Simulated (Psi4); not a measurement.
# H2Se (hydrogen selenide) at SCS-DLPNO-MP2/pcseg-2 (density fitting, density fitting for correlation, pno convergence tight)

What is the energy change on altering one bond length of H2Se (hydrogen selenide) at SCS-DLPNO-MP2/pcseg-2 (density fitting, density fitting for correlation, pno convergence tight)? 

The calculation is run with Psi4 1.11.

4 further runs of the same task are left out: 4 set aside as unsound or not needed.

**Experimental background.**

All values here are for gaseous H₂Se and are taken from reference works.

Infrared spectroscopy gives the three fundamentals of the ground state, X ¹A₁: the symmetric stretch ν₁ at 2344.5 cm⁻¹, the bend ν₂ at 1034.2 cm⁻¹ and the antisymmetric stretch ν₃ at 2357.8 cm⁻¹ [1]. The two stretches are thus only 13.3 cm⁻¹ apart. These are observed transitions, not harmonic wavenumbers. Anharmonicity places the stretches roughly 90 cm⁻¹, and the bend roughly 20 cm⁻¹, below the harmonic values that a static calculation yields.

Infrared and microwave spectroscopy together give the ground-state rotational constants A₀ = 8.1703 cm⁻¹, B₀ = 7.7272 cm⁻¹ and C₀ = 3.9013 cm⁻¹ [1]. They are averaged over the zero-point vibration, which makes C₀ slightly smaller than the constant of the equilibrium geometry. The same techniques give a ground-state H–Se–H angle of 91° [1].

Other compiled structural data agree closely with this angle, at 91.0° [3] and 90.6° [5]. The Se–H bond length is listed as 1.46 Å [3] and as 1.47 Å [4]; the longer figure is an old one, and the usual length is 1.46 Å. The compiled angles and lengths describe the geometry well enough for a general check, but they are not a fine test of a calculated structure.

Ultraviolet absorption shows a diffuse A–X band with its maximum at 1970 Å [1], or about 6.3 eV. This is the position of greatest absorption, not the origin of the electronic transition. Rydberg series in the ultraviolet converge to a first ionisation potential of 9.881 eV [1]. Another compiled value for the first ionisation energy is 9.892 ± 0.005 eV [2], higher by 0.011 eV, or about twice the quoted uncertainty.

For the electric dipole moment, a compiled value of 0.4 D [3] is old and coarse. It is well below the usual value of about 0.63 D and is a poor reference for a calculated moment.

Sources

[1] a printed reference work, on molecular constants of electronic states of triatomic hydrides
[2] a printed reference work, on ionisation energies of gas-phase atoms and small molecules
[3] a printed reference work, on dipole moments and bond data of small molecules
[4] a printed reference work, on XH stretching frequencies of simple hydrides
[5] a printed reference work, on bond lengths and angles of gas-phase molecules

This is context; the session makes no direct comparison.

## 1. The system as given

H2Se: 3 atoms, total charge 0, spin state singlet. As SMILES, `[SeH2]`. The shape comes from GFN2-xTB, which is rough for such elements, and wasn't checked as a minimum.

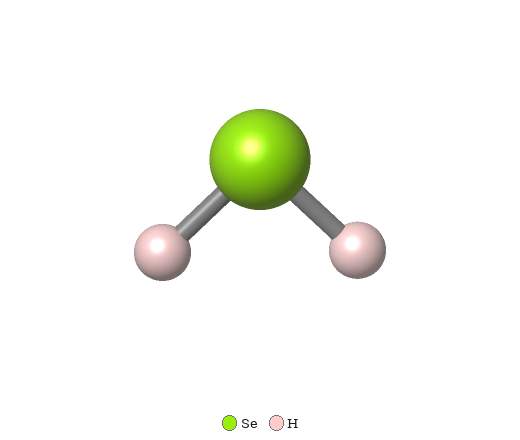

The structure, seen from a chosen angle (selenium green, hydrogen pink).

## 2. The energy at SCS-DLPNO-MP2/pcseg-2 (density fitting, density fitting for correlation, pno convergence tight)

job.dat reads:

```
memory 1600 mb

molecule m {
  0 1
  Se
  H 1 R2
  H 1 R3 2 A3

  R2 = 1.438436
  R3 = 1.438444
  A3 = 91.15723
  symmetry c1
}

set reference rhf
set scf_type df
set freeze_core true
set pno_convergence tight

e_tot = energy("scs-dlpno-mp2/pcseg-2")
```

The run is started by

```console
$ psi4 job.dat job.out -n 1
```

job.out:

```text
[...]
  Running in c1 symmetry.
[...]
  Nuclear repulsion =   25.273569193255700
[...]
  Multiplicity = 1
[...]
  Nalpha       = 18
  Nbeta        = 18
[...]
    Number of basis functions: 71
[...]
   @DF-RHF iter   1: -2400.54530320239837   -2.48039e+00   2.03165e-02 ADIIS/DIIS
[...]
    Orbital Energies [Eh]
    ---------------------
    Doubly Occupied:
       1A   -460.718046     2A    -60.556265     3A    -54.157945
       4A    -54.157424     5A    -54.156747     6A     -8.889925
       7A     -6.626101     8A     -6.623386     9A     -6.618865
      10A     -2.619337    11A     -2.617156    12A     -2.611239
      13A     -2.607887    14A     -2.607528    15A     -0.935333
      16A     -0.560644    17A     -0.479560    18A     -0.359445
[...]
  @DF-RHF Final Energy: -2401.02121289727711
   => Energetics <=
    Nuclear Repulsion Energy =             25.2735691932556996
    One-Electron Energy =               -3396.7838955809820618
    Two-Electron Energy =                 970.4891134904496539
    Total Energy =                      -2401.0212128972766550
[...]
 Multipole Moments:
 ------------------------------------------------------------------------------------
     Multipole            Electronic (a.u.)      Nuclear  (a.u.)        Total (a.u.)
 ------------------------------------------------------------------------------------
 L = 1.  Multiply by 2.5417464519 to convert [e a0] to [Debye]
 Dipole X            :          1.2652361           -1.5142376           -0.2490015
 Dipole Y            :          1.2399256           -1.4839502           -0.2440246
 Dipole Z            :          0.0000000            0.0000000            0.0000000
 Magnitude           :                                                    0.3486398
[...]
  @LMP2 iter   5:  -0.233029392889 -1.501e-08  2.412e-07
[...]
```

Wall time 4.5 s (1 thread of AMD EPYC 7R43 (Zen 3), shared host); peak memory 0.25 GiB.

## 3. The distorted shape, same level

h2se.py reads:

```python
import psi4

psi4.set_memory(1600000000)
psi4.set_num_threads(1)
psi4.set_output_file('output.dat', False)

mol = psi4.geometry("""
0 1
Se     2.55289905     0.19429975     1.43297365
H      1.59771808     2.72660835     1.18012830
H     -1.12317762    -1.51402967    -0.78580481
units au
symmetry c1
""")

psi4.set_options({
    'reference': 'rhf',
    'scf_type': 'df',
    'freeze_core': True,
    'pno_convergence': 'tight',
})

E = psi4.energy("scs-dlpno-mp2/pcseg-2")
print(f'total energy {E:.8f} hartree = {E * 27.211386:.5f} eV')
```

The run is started by

```console
$ python h2se.py
```

output.dat:

```text
[...]
  Running in c1 symmetry.
[...]
  Nuclear repulsion =   20.050436056719803
[...]
  Multiplicity = 1
[...]
  Nalpha       = 18
  Nbeta        = 18
[...]
    Number of basis functions: 71
[...]
   @DF-RHF iter   1: -2400.22628344500845   -2.57170e+00   2.11485e-02 DIIS/ADIIS
[...]
    Orbital Energies [Eh]
    ---------------------
    Doubly Occupied:
       1A   -460.755065     2A    -60.590507     3A    -54.192743
       4A    -54.191498     5A    -54.190477     6A     -8.921205
       7A     -6.657380     8A     -6.653813     9A     -6.647778
      10A     -2.651171    11A     -2.649648    12A     -2.642149
      13A     -2.636560    14A     -2.635911    15A     -0.904722
      16A     -0.523859    17A     -0.388030    18A     -0.369761
[...]
  @DF-RHF Final Energy: -2400.89228811967359
   => Energetics <=
    Nuclear Repulsion Energy =             20.0504360567198034
    One-Electron Energy =               -3385.4808992668631618
    Two-Electron Energy =                 964.5381750904698492
    Total Energy =                      -2400.8922881196735943
[...]
 Multipole Moments:
 ------------------------------------------------------------------------------------
     Multipole            Electronic (a.u.)      Nuclear  (a.u.)        Total (a.u.)
 ------------------------------------------------------------------------------------
 L = 1.  Multiply by 2.5417464519 to convert [e a0] to [Debye]
 Dipole X            :          2.8911335           -2.9245700           -0.0334364
 Dipole Y            :         -0.1655026            0.4611742            0.2956716
 Dipole Z            :          0.0000000            0.0000000            0.0000000
 Magnitude           :                                                    0.2975562
[...]
  @LMP2 iter   5:  -0.243292054932 -8.619e-08  7.628e-07
[...]
```

On the terminal:

```text
total energy -2401.13399137 hartree = -65338.18388 eV
```

Run time: 4.5 s. Hardware: 1 thread of AMD EPYC 7R43 (Zen 3), shared host; peak memory 0.25 GiB.

## 4. Results

Level: SCS-DLPNO-MP2/pcseg-2 (density fitting, density fitting for correlation, pno convergence tight), 9 core orbitals frozen.

| quantity | value |
| --- | --- |
| first shape: total energy | -2401.24873 Eh |
| first shape: HOMO energy (Hartree–Fock orbitals) | -9.78 eV |
| first shape: LUMO energy (Hartree–Fock orbitals) | 2.86 eV |
| first shape: HOMO–LUMO gap (Hartree–Fock orbitals) | 12.65 eV |
| first shape: correlation energy (9 core orbitals frozen) | -227.5 mEh |
| distorted shape: total energy | -2401.13399 Eh |
| distorted shape: HOMO energy (Hartree–Fock orbitals) | -10.06 eV |
| distorted shape: LUMO energy (Hartree–Fock orbitals) | -1.05 eV |
| distorted shape: HOMO–LUMO gap (Hartree–Fock orbitals) | 9.01 eV |
| distorted shape: correlation energy (9 core orbitals frozen) | -241.7 mEh |
| energy change with the Se1–H3 bond stretched from 1.438 to 2.445 Å | 3.122 eV |

What this shows: One bond (distorted shape) is far stretched, which a spin-restricted single reference describes badly; perturbation theory on it can break down and give far too much correlation. With the Se1–H3 bond stretched from 1.438 to 2.445 Å the energy rises by 3.12 eV (301 kJ/mol). The first shape isn't relaxed at this level, so the change isn't measured from a minimum. A restricted reference can't describe the breaking bond well at this length.
